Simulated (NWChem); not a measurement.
# GeH4 (germane): M06-2X/STO-3G

Aim: the vertical ionisation energy of GeH4 (germane) at M06-2X/STO-3G, from 2 runs. 

The results are computed with NWChem 7.3.0.

2 further runs of the same task are left out: 2 set aside as unsound or not needed.

**Experimental background.**

All the values below are taken from reference works and serve as general checks on a calculation rather than fine tests.

The Ge-H bond length of the tetrahedral molecule is given as 1.5251 Å, from infrared and Raman spectroscopy [2], and as 1.527 Å [1]. The two differ by about 0.002 Å, so either can serve as the reference for a computed geometry.

The fundamentals from vibrational spectroscopy are ν1 (a1) at 2106 cm⁻¹, ν2 (e) at 930.9 cm⁻¹, ν3 (t2) at 2113.6 cm⁻¹ and ν4 (t2) at 819.3 cm⁻¹ [3]. The antisymmetric stretch is also listed at 2114 cm⁻¹ [1]. In these older values the two stretches lie about 8 cm⁻¹ apart; later high-resolution work puts them closer still, within roughly 1 cm⁻¹, so their order is a poor test of a harmonic calculation. Against a static calculation, zero-point motion lengthens the bond by roughly 0.01 Å, and anharmonicity lowers the stretching fundamentals by roughly 80 cm⁻¹ from their harmonic values.

Soft X-ray absorption shows Ge 3p excitation lines at 124.7 and 129.7 eV [4]. These compare with energies of core-excited states, not with ground-state orbital energies.

The ⁷³Ge NMR shift is −283.7 ppm relative to Me4Ge [5], probably measured in the liquid or in solution rather than in the gas, so it is only a rough guide for the free molecule; a computed counterpart needs the shielding of both molecules at the same level of theory.

Two energies call for caution. The proton affinity, for formation of GeH5⁺, is 166.2 kcal/mol from work of 1980 [6]; it is tied to the scale of its time, and the later scale is higher. The first ionisation potential is listed as 11.33 eV [6], an old onset value well above the adiabatic threshold of about 10.5 eV from later photoionisation work, and it is not a sound reference for an adiabatic calculation.

Sources

[1] a printed reference work, on XH stretching frequencies of simple hydrides
[2] a printed reference work, on gas-phase molecular structures, bond lengths and angles
[3] a printed reference work, on vibrational frequencies of small polyatomic molecules
[4] a printed reference work, on synchrotron absorption and photoionization spectroscopy of molecules
[5] a printed reference work, on NMR chemical shifts of germanium, tin and lead
[6] a printed reference work, on gas-phase ion energetics and ionization potentials

This is context; the session makes no direct comparison.

## 1. The system as given

The species is GeH4 (5 atoms), meant as a singlet with charge 0. As SMILES, `[GeH4]`. The shape is that of a PBE0-D4/def2-TZVP optimisation.

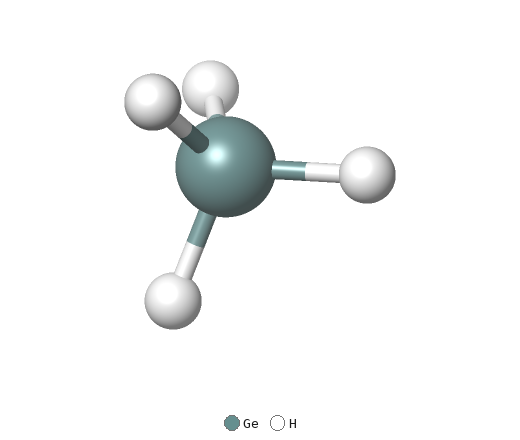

The structure, seen from a chosen angle (germanium teal, hydrogen white).

## 2. The energy at M06-2X/STO-3G

The input, geh4.nw:

```
start geh4
memory stack 880 mb heap 220 mb global 1100 mb

geometry units bohr noautosym nocenter noautoz
   Ge   0.00018897   0.00018897   0.00000000
   H    2.16959456  -1.42919987   1.28614760
   H   -2.34099272  -0.05669178   1.70869036
   H   -0.62209784  -1.26441575  -2.53336684
   H    0.79330703   2.75030740  -0.46128215
end

basis spherical bse
   * library STO-3G
end

dft
   xc m06-2x
   grid fine
   convergence energy 1e-08
   maxiter 100
   mulliken
   print low
end

task dft energy
```

Run with:

```bash
nwchem geh4.nw > geh4.out
```

Log:

```text
[...]
 d= 0,ls=0.0,diis     1  -2055.3897635927 -2.10D+03  2.21D-02  8.84D-02     0.4
[...]
 d= 0,ls=0.0,diis     6  -2055.4116456672 -9.50D-11  1.13D-07  2.07D-12     1.8
         Total DFT energy =    -2055.411645667223
      One electron energy =    -2972.528501634301
           Coulomb energy =      952.975737931614
    Exchange-Corr. energy =      -81.279306217827
 Nuclear repulsion energy =       45.420424253291
[...]
      Total Density - Mulliken Population Analysis
     ---------------------------------------------
    Atom       Charge   Shell Charges
 -----------   ------   -------------------------------------------------------
    1 Ge  32    31.65   2.00  2.00  6.00  2.00  5.93  1.28  2.59  9.86
    2 H    1     1.09   1.09
    3 H    1     1.09   1.09
    4 H    1     1.09   1.09
    5 H    1     1.09   1.09
[...]
```

Run time: 2.3 s. Hardware: 1 thread of Intel Xeon 6975P-C (Granite Rapids), shared host; peak memory 0.11 GiB.

## 3. The doublet cation at the same level

The input, sp.nw:

```
start sp
title "GeH4"
memory total 2200 mb
charge 1
geometry noautosym nocenter noautoz
Ge     0.000100     0.000100     0.000000
H      1.148100    -0.756300     0.680600
H     -1.238800    -0.030000     0.904200
H     -0.329200    -0.669100    -1.340600
H      0.419800     1.455400    -0.244100
end
basis spherical bse
* library STO-3G
end
dft
xc m06-2x
mult 2
grid fine
convergence energy 1e-08
iterations 100
mulliken
noprint "final vectors analysis"
end
task dft
```

Run with:

```bash
nwchem sp.nw > sp.out
```

Log:

```text
[...]
          Wavefunction type:  spin polarized.
          No. of atoms     :     5
          No. of electrons :    35
[...]
          Charge           :     1
          Spin multiplicity:     2
[...]
          AO basis - number of functions:    22
[...]
              XC Information
              --------------
                       M06-2X Method XC Functional
                     Hartree-Fock (Exact) Exchange  0.540
                        M06-2X Exchange Functional  1.000
                      M06-2X Correlation Potential  1.000
[...]
 d= 0,ls=0.0,diis     1  -2054.8978936069 -2.10D+03  2.54D-02  1.59D-01     0.6
[...]
 d= 0,ls=0.0,diis    61  -2055.0067381673 -7.39D-10  1.68D-06  1.26D-11    25.9
[...]
         Total DFT energy =    -2055.006738167325
      One electron energy =    -2955.772305589078
           Coulomb energy =      935.970272621794
    Exchange-Corr. energy =      -80.625132689765
 Nuclear repulsion energy =       45.420427489725
[...]
      Total Density - Mulliken Population Analysis
     ---------------------------------------------
    Atom       Charge   Shell Charges
 -----------   ------   -------------------------------------------------------
    1 Ge  32    31.39   2.00  2.00  6.00  2.00  5.94  1.35  2.37  9.73
    2 H    1     0.95   0.95
    3 H    1     0.86   0.86
    4 H    1     0.86   0.86
    5 H    1     0.95   0.95
[...]
      <S2> =      0.7583 (Exact =     0.7500)
[...]
```

It took 26 s on 1 thread of Intel Xeon 6975P-C (Granite Rapids), shared host; peak memory 0.11 GiB.

## 4. Outcome

Level: M06-2X/STO-3G.

| quantity | value |
| --- | --- |
| singlet GeH4: total energy | -2055.41165 Eh |
| doublet cation: total energy | -2055.00674 Eh |
| doublet cation: ⟨S²⟩ | 0.758 |
| vertical ionisation energy (to the doublet cation) | 11.018 eV |

In words: Removing an electron at fixed nuclei costs 11.02 eV (1063 kJ/mol). In a minimal basis such a difference can be off by several eV, whatever the method.
